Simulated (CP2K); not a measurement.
# PBE/def2-TZVPP run of GeF2 (SMILES [F][Ge][F])

Aim: the vertical singlet–triplet gap of GeF2 at PBE/def2-TZVPP, from 2 runs. 

Program for the calculation: CP2K 2026.2.

6 further runs of the same task are left out: 6 that didn't finish.

**What is known from experiment.**

Gas-phase and matrix data for the germanium difluoride molecule, GeF₂

All values here are compiled in reference works and describe the single GeF₂ molecule, not the solid difluoride. The structure is the best established part. Microwave spectroscopy of the gas gives an equilibrium Ge–F bond length of 1.7321 Å [3] and an equilibrium F–Ge–F angle of 97.17° [3] or 97.15° [4]. Being equilibrium parameters, they can be set directly beside a computed energy minimum. The electric dipole moment of the gas-phase molecule is 2.61 D [2].

The electronic origin T₀₀ of the lowest-lying ³B₁ state, measured from the ¹A₁ ground state by electronic spectroscopy of the gas, is 30582.7 cm⁻¹ [5]. It connects the vibrational ground levels of the two states and is neither a vertical excitation energy nor a difference between potential minima.

For the molecule held in a matrix, two sets of stretching wavenumbers are compiled. One places the symmetric stretch ν₁ at 692 cm⁻¹ and the antisymmetric stretch ν₃ at 663 cm⁻¹ [6]; the other has 685 and 655 cm⁻¹ [7]. The sets differ by 7 to 8 cm⁻¹, but in both the symmetric stretch is the higher of the two. The bend ν₂ is given as 263 cm⁻¹ [7], a value that may come from gas-phase work rather than from a matrix. Anharmonicity lowers the observed stretching fundamentals by roughly 1% relative to computed harmonic wavenumbers.

The enthalpy of formation of the gas from the elements at 298 K is −574 ± 20 kJ/mol [1]. An uncertainty of that size, about 0.2 eV per molecule, allows only a coarse check on computed energies.

Sources

[1] a printed reference work, on enthalpies of formation of free radicals
[2] a printed reference work, on electric dipole moments of small molecules
[3] a printed reference work, on gas-phase molecular structures, bond lengths and angles
[4] a printed reference work, on gas-phase structures of small inorganic molecules
[5] a printed reference work, on spectroscopy of triatomic heavy carbene analogs
[6] a printed reference work, on vibrational frequencies of triatomic metal halide molecules
[7] a printed reference work, on vibrational frequencies of triatomic metal halides

The runs below aren't set against these values.

**1. The structure to begin with**

GeF2 has 3 atoms, charge 0, and is taken as a singlet. As SMILES, `[F][Ge][F]`. The coordinates come from a PBE0-D4/def2-TZVP relaxation.

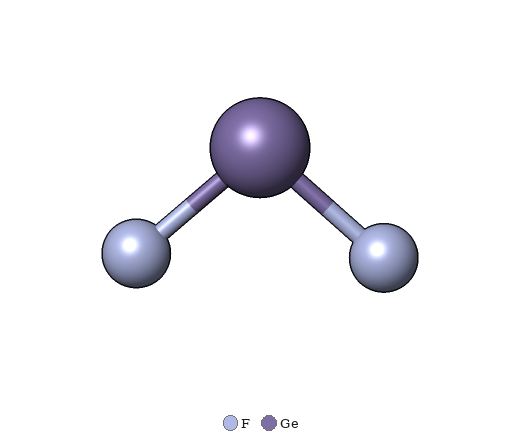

The structure, seen from a chosen angle (fluorine light blue, germanium purple).

**2. The energy at PBE/def2-TZVPP**

File run.inp:

```
&GLOBAL
    PROJECT_NAME run
    RUN_TYPE ENERGY
    PRINT_LEVEL MEDIUM
&END GLOBAL

&FORCE_EVAL
    METHOD QS
    &DFT
        BASIS_SET_FILE_NAME ./def2_tzvpp.basis
        POTENTIAL_FILE_NAME POTENTIAL
        CHARGE 0
        MULTIPLICITY 1
        &QS
            METHOD GAPW
            EPS_DEFAULT 1.0E-10
        &END QS
        &MGRID
            CUTOFF 280
            REL_CUTOFF 50
            NGRIDS 4
        &END MGRID
        ! no periodic images
        &POISSON
            PERIODIC NONE
            POISSON_SOLVER MULTIPOLE
        &END POISSON
        ! SCF settings
        &SCF
            SCF_GUESS ATOMIC
            EPS_SCF 1.0E-07
            MAX_SCF 150
            ADDED_MOS 3
            &DIAGONALIZATION
                ALGORITHM STANDARD
            &END DIAGONALIZATION
            &MIXING
                METHOD DIRECT_P_MIXING
                ALPHA 0.4
            &END MIXING
        &END SCF
        &XC
            &XC_FUNCTIONAL
                &GGA_X_PBE
                &END GGA_X_PBE
                &GGA_C_PBE
                &END GGA_C_PBE
            &END XC_FUNCTIONAL
        &END XC
        ! extra output
        &PRINT
            &MOMENTS
                PERIODIC F
                REFERENCE COM
                MAX_MOMENT 1
            &END MOMENTS
            &MO ON
                ENERGIES T
                OCCUPATION_NUMBERS T
                NDIGITS 6
                &EACH
                    QS_SCF 0
                &END EACH
                ADD_LAST NUMERIC
            &END MO
            &LOWDIN ON
            &END LOWDIN
            &HIRSHFELD OFF
            &END HIRSHFELD
        &END PRINT
    &END DFT
    &SUBSYS
        ! vacuum box
        &CELL
            ABC [angstrom] 8.3 9.4 7.8
            PERIODIC NONE
        &END CELL
        &COORD
            F     -0.675900    -1.101800    -0.497500
            Ge     0.637500    -0.295200     0.320200
            F      0.027600     1.332100     0.164100
        &END COORD
        &TOPOLOGY
            &CENTER_COORDINATES
            &END CENTER_COORDINATES
        &END TOPOLOGY
        &KIND F
            BASIS_SET def2-TZVPP
            POTENTIAL ALL
            LEBEDEV_GRID 194
            RADIAL_GRID 100
        &END KIND
        &KIND Ge
            BASIS_SET def2-TZVPP
            POTENTIAL ALL
            LEBEDEV_GRID 194
            RADIAL_GRID 100
        &END KIND
    &END SUBSYS
&END FORCE_EVAL
```

Command:

```console
$ OMP_NUM_THREADS=1 cp2k.psmp -i run.inp -o run.out
```

Standard output:

```text
CP2K| version string:                                       CP2K version 2026.2
[...]
 GLOBAL| Method name                                                        CP2K
[...]
 GLOBAL| Run type                                                         ENERGY
[...]
 DFT| Spin restricted Kohn-Sham (RKS) calculation                            RKS
 DFT| Multiplicity                                                             1
[...]
 DFT| Charge                                                                   0
[...]
 FUNCTIONAL| GGA_X_PBE:
[...]
 FUNCTIONAL| GGA_C_PBE:
[...]
 QS| Method:                                                                GAPW
[...]
 QS| Density cutoff [a.u.]:                                                140.0
[...]
 QS| Relative density cutoff [a.u.]:                                        25.0
[...]
                             - Atoms:                                          3
[...]
                             - Spherical basis functions:                    110
[...]
 Number of electrons:                                                         50
[...]
     1 P_Mix/Diag. 0.40E+00    0.8     0.25763710     -2276.4356926285 -2.28E+03
[...]
    15 DIIS/Diag.  0.22E-06    0.9     0.00000005     -2276.3675305194  0.00E+00
  *** SCF run converged in    15 steps ***
[...]
  Overlap energy of the core charge distribution:               0.00000264355812
  Self energy of the core charge distribution:               -744.06208821487644
  Core Hamiltonian energy:                                  -1713.30087098947001
  Hartree energy:                                              78.58843758697191
  Exchange-correlation energy:                                -18.81694356244934
[...]
                     Mulliken Population Analysis
 #  Atom  Element  Kind  Atomic population                           Net charge
       1     F        1          9.317916                             -0.317916
       2     Ge       2         31.363869                              0.636131
       3     F        1          9.318215                             -0.318215
 # Total charge                             50.000000                  0.000000
[...]
  Dipole moment [Debye]
    X=  0.1896198E+01 Y= -0.8265995E+00 Z=  0.9602031E+00  Total=      2.2805315
 ENERGY| Total FORCE_EVAL ( QS ) energy [hartree]          -2276.367530519396951
[...]
```

Wall time 14 s (1 thread of Arm Neoverse V1, shared host); peak memory 0.45 GiB.

**3. The triplet at the same level**

File molecule.xyz:

```xyz
3

F     -0.675900    -1.101800    -0.497500
Ge     0.637500    -0.295200     0.320200
F      0.027600     1.332100     0.164100
```

File job.inp:

```
&FORCE_EVAL
    METHOD Quickstep
    &DFT
        BASIS_SET_FILE_NAME ./def2_tzvpp.basis
        POTENTIAL_FILE_NAME POTENTIAL
        CHARGE 0
        MULTIPLICITY 3
        UKS T
        &QS
            METHOD GAPW
            EPS_DEFAULT 1.0E-10
        &END QS
        &MGRID
            CUTOFF 280
            REL_CUTOFF 50
            NGRIDS 4
        &END MGRID
        &POISSON
            PERIODIC NONE
            POISSON_SOLVER MULTIPOLE
        &END POISSON
        &SCF
            SCF_GUESS ATOMIC
            EPS_SCF 1.0E-06
            MAX_SCF 40
            &OT ON
                MINIMIZER DIIS
                PRECONDITIONER FULL_ALL
            &END OT
            &OUTER_SCF
                EPS_SCF 1.0E-06
                MAX_SCF 8
            &END OUTER_SCF
        &END SCF
        &XC
            &XC_FUNCTIONAL
                &GGA_X_PBE
                &END GGA_X_PBE
                &GGA_C_PBE
                &END GGA_C_PBE
            &END XC_FUNCTIONAL
        &END XC
        &PRINT
            &MOMENTS
                PERIODIC F
                REFERENCE COM
                MAX_MOMENT 1
            &END MOMENTS
            &MO_CUBES
                NLUMO 3
                NHOMO -1
                WRITE_CUBE F
            &END MO_CUBES
            &LOWDIN ON
            &END LOWDIN
            &HIRSHFELD OFF
            &END HIRSHFELD
        &END PRINT
    &END DFT
    &SUBSYS
        &CELL
            ABC [angstrom] 8.3 9.4 7.8
            PERIODIC NONE
        &END CELL
        &TOPOLOGY
            COORD_FILE_NAME molecule.xyz
            COORD_FILE_FORMAT XYZ
            &CENTER_COORDINATES
            &END CENTER_COORDINATES
        &END TOPOLOGY
        &KIND F
            BASIS_SET def2-TZVPP
            POTENTIAL ALL
            LEBEDEV_GRID 194
            RADIAL_GRID 100
        &END KIND
        &KIND Ge
            BASIS_SET def2-TZVPP
            POTENTIAL ALL
            LEBEDEV_GRID 194
            RADIAL_GRID 100
        &END KIND
    &END SUBSYS
&END FORCE_EVAL

&GLOBAL
    PROJECT_NAME job
    RUN_TYPE ENERGY
    PRINT_LEVEL MEDIUM
&END GLOBAL
```

Command:

```console
$ OMP_NUM_THREADS=1 cp2k.psmp job.inp > job.out
```

Standard output:

```text
CP2K| version string:                                       CP2K version 2026.2
[...]
 GLOBAL| Method name                                                        CP2K
[...]
 GLOBAL| Run type                                                         ENERGY
[...]
 DFT| Spin unrestricted (spin-polarized) Kohn-Sham calculation               UKS
 DFT| Multiplicity                                                             3
[...]
 DFT| Charge                                                                   0
[...]
 FUNCTIONAL| GGA_X_PBE:
[...]
 FUNCTIONAL| GGA_C_PBE:
[...]
 QS| Method:                                                                GAPW
[...]
 QS| Density cutoff [a.u.]:                                                140.0
[...]
 QS| Relative density cutoff [a.u.]:                                        25.0
[...]
                             - Atoms:                                          3
[...]
                             - Spherical basis functions:                    110
[...]
 Number of electrons:                                                         26
[...]
     1 OT DIIS     0.15E+00    1.5     0.31990757     -2163.9493033759 -2.16E+03
[...]
    14 OT DIIS     0.15E+00    1.6     0.00000055     -2276.2325760123 -9.52E-10
  *** SCF run converged in    14 steps ***
[...]
  Overlap energy of the core charge distribution:               0.00000264355812
  Self energy of the core charge distribution:               -744.06208821487644
  Core Hamiltonian energy:                                  -1713.32338509047304
  Hartree energy:                                              78.74492266032377
  Exchange-correlation energy:                                -18.74801336183518
[...]
                     Mulliken Population Analysis
 #  Atom  Element  Kind  Atomic population (alpha,beta) Net charge  Spin moment
       1     F        1         4.718269     4.543409    -0.261678     0.174860
       2     Ge       2        16.563114    14.912414     0.524472     1.650700
       3     F        1         4.718617     4.544177    -0.262794     0.174440
 # Total charge and spin       26.000000    24.000000    -0.000000     2.000000
[...]
  Dipole moment [Debye]
    X=  0.1840251E+01 Y= -0.8041266E+00 Z=  0.9344368E+00  Total=      2.2150207
[...]
 WARNING : did not converge in ot_eigensolver
 number of iterations          299  exceeded maximum
 current gradient / target gradient   1.0372052817937370E-003  /    1.0000000000000001E-005
[...]
 WARNING : did not converge in ot_eigensolver
 number of iterations          299  exceeded maximum
 current gradient / target gradient   4.4485522091796945E-005  /    1.0000000000000001E-005
[...]
 HOMO - LUMO gap [eV] :    2.254234
 ENERGY| Total FORCE_EVAL ( QS ) energy [hartree]          -2276.232576012303525
[...]
```

Run time: 90 s. Hardware: 1 thread of Arm Neoverse V1, shared host; peak memory 0.54 GiB.

**4. Outcome**

At PBE/def2-TZVPP:

| quantity | value |
| --- | --- |
| singlet: total energy | -2276.36753 Eh |
| singlet: dipole moment | 2.28 D |
| singlet: HOMO energy | -7.58 eV |
| singlet: LUMO energy | -3.28 eV |
| singlet: HOMO–LUMO gap | 4.30 eV |
| triplet: total energy | -2276.23258 Eh |
| triplet: dipole moment | 2.22 D |
| triplet: HOMO energy (highest over α and β) | -4.16 eV |
| triplet: ⟨S²⟩ | 2.002 |
| vertical energy of the triplet above the singlet | 3.672 eV |

What this shows: At this shape the triplet lies 3.67 eV (354 kJ/mol) above the singlet.
